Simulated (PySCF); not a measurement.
# TPSS/aug-cc-pVTZ run of NaCl (SMILES [Na][Cl])

Aim: the vertical ionisation energy of NaCl at TPSS/aug-cc-pVTZ, from 2 runs. 

The calculation is run with PySCF 2.14.0.

4 further runs of the same task are left out: 4 set aside as unsound or not needed.

**Experimental background.**

The values below come from reference works and describe the free NaCl monomer, not the rock-salt crystal. As compiled figures, they suit a general check of a calculation better than a fine test. The equilibrium bond length is given as 2.36 Å [7] and, for Na³⁵Cl, as 236.1 pm [5], which agree within rounding. The rotational constant is 0.218 cm⁻¹ [9], as expected for the ³⁵Cl species at that distance. For the stretching vibration, the reference works give 366 cm⁻¹ [11] and, for Na³⁵Cl, 364.6 cm⁻¹ [5] and 380 cm⁻¹ [10]. The last is an old, rough figure and lies well above the usual harmonic wavenumber of about 365 cm⁻¹. The 364.6 cm⁻¹ value is labelled a fundamental [5], but it matches the harmonic constant; anharmonicity puts the true fundamental some 3 to 4 cm⁻¹ lower. It is therefore best compared with a calculated harmonic wavenumber.

The dipole moment is listed as 8.97 D [7], 9.00 D [8] and, for Na³⁵Cl, 30.05 × 10⁻³⁰ C m [5]; the last is equivalent to about 9.0 D. Bond energies depend on the dissociation limit chosen. Measured from the potential minimum, separation into Na⁺ and Cl⁻ takes 5.750 eV [4], whereas separation of Na³⁵Cl into neutral atoms takes 406 kJ/mol [5], or about 4.2 eV. The gap of about 1.5 eV is the ionisation energy of sodium less the electron affinity of chlorine, so the two figures are consistent. An experimental bond energy of 98 kcal/mol [6], about 410 kJ/mol, also fits the neutral limit. The first ionisation energy of the monomer is 8.92 ± 0.06 eV [1]. Its electron affinity is given as 0.727 ± 0.01 eV [2] and as 0.66 eV [3]; the lower figure is an older one, and the higher is to be preferred.

Sources

[1] a printed reference work, on gas-phase ionization energies and ion thermochemistry of chlorine compounds
[2] a printed reference work, on electron affinities of molecules and radicals
[3] a printed reference work, on molecular dipole moments, polarizabilities and electron affinities
[4] a printed reference work, on ionic bond model for alkali halide molecules
[5] a printed reference work, on ionic bonding in gas-phase alkali halide molecules
[6] a printed reference work, on polar covalence and bond energies of gaseous halides
[7] a printed reference work, on thermodynamic properties and molecular dipole moments tables
[8] a printed reference work, on bond lengths and dipole moments of small molecules
[9] a printed reference work, on rotational energy levels and spectroscopy of linear molecules
[10] a printed reference work, on molecular spectroscopy data for small molecules
[11] a printed reference work, on vibrational frequencies versus valence and coordination number

This is context; the session makes no direct comparison.

**1. The structure to begin with**

The species is NaCl (2 atoms), meant as a singlet with charge 0. SMILES: `[Na][Cl]`. The coordinates come from a PBE0-D4/def2-TZVP relaxation.

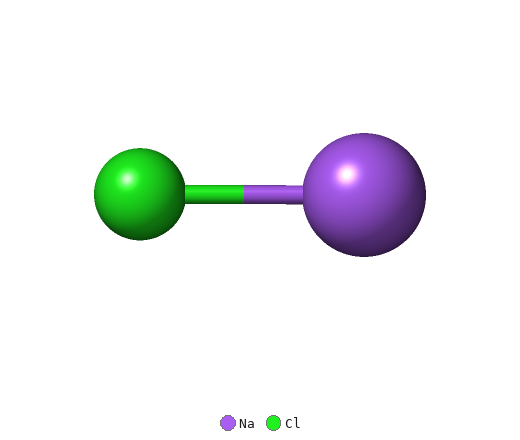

The structure, seen from a chosen angle (sodium purple, chlorine green).

**2. A single-point energy at TPSS/aug-cc-pVTZ**

Contents of input.py:

```python
# [Na][Cl]
from pyscf import gto, dft

molecule = gto.M(
    atom='Na -0.989600 0.304100 -0.517000; Cl 1.019100 -0.364200 0.521000',
    max_memory=1860,
    basis='aug-cc-pvtz',
    verbose=3,
)

myscf = dft.RKS(molecule)
myscf.xc = 'tpss'
myscf.conv_tol = 1e-10
myscf.grids.level = 5
myscf.kernel()
if not myscf.converged:
    myscf = myscf.newton().run(myscf.mo_coeff, myscf.mo_occ)

e_final = myscf.e_tot
print('E(%s) = %.9f' % ('TPSS', e_final))
```

The run is started by

```
$ OMP_NUM_THREADS=1 python input.py
```

Output:

```text
converged SCF energy = -622.622836961428
E(TPSS) = -622.622836961
```

Run time: 12 s. Hardware: 1 thread of Arm Neoverse V2, shared host; peak memory 0.52 GiB.

**3. The doublet cation at the same level**

Contents of run.py:

```python
from pyscf import gto, dft

mol = gto.M(
    atom=[
    ('Na', (-0.989600, 0.304100, -0.517000)),
    ('Cl', (1.019100, -0.364200, 0.521000)),
],
    spin=1,
    basis='aug-cc-pvtz',
    max_memory=1860,
    verbose=3,
    charge=1,
)

calc0 = dft.UKS(mol, xc='tpss')
calc0.conv_tol = 1e-10
calc0.grids.level = 5
calc0.kernel()
if not calc0.converged:
    calc0 = calc0.newton().run(calc0.mo_coeff, calc0.mo_occ)

etot = calc0.e_tot
print(f'total energy: {etot:.8f} hartree')
```

The run is started by

```
$ OMP_NUM_THREADS=1 python run.py
```

Output:

```text
converged SCF energy = -622.282777644864  <S^2> = 0.75394468  2S+1 = 2.0039408
total energy: -622.28277764 hartree
```

It took 21 s on 1 thread of Arm Neoverse V2, shared host; peak memory 0.53 GiB.

**4. Summary of results**

Level: TPSS/aug-cc-pVTZ.

| quantity | value |
| --- | --- |
| singlet NaCl: total energy | -622.62284 Eh |
| singlet NaCl: dipole moment | 8.70 D |
| singlet NaCl: HOMO energy | -5.31 eV |
| singlet NaCl: LUMO energy | -2.15 eV |
| singlet NaCl: HOMO–LUMO gap | 3.16 eV |
| doublet cation: total energy | -622.28278 Eh |
| doublet cation: HOMO energy (highest over α and β) | -14.04 eV |
| doublet cation: LUMO energy (lowest over α and β) | -13.31 eV |
| doublet cation: ⟨S²⟩ | 0.754 |
| vertical ionisation energy (to the doublet cation) | 9.253 eV |

What this shows: Removing an electron at fixed nuclei costs 9.25 eV (213 kcal/mol). The negative HOMO energy of the first species, 5.31 eV, lies 3.94 eV below that difference.
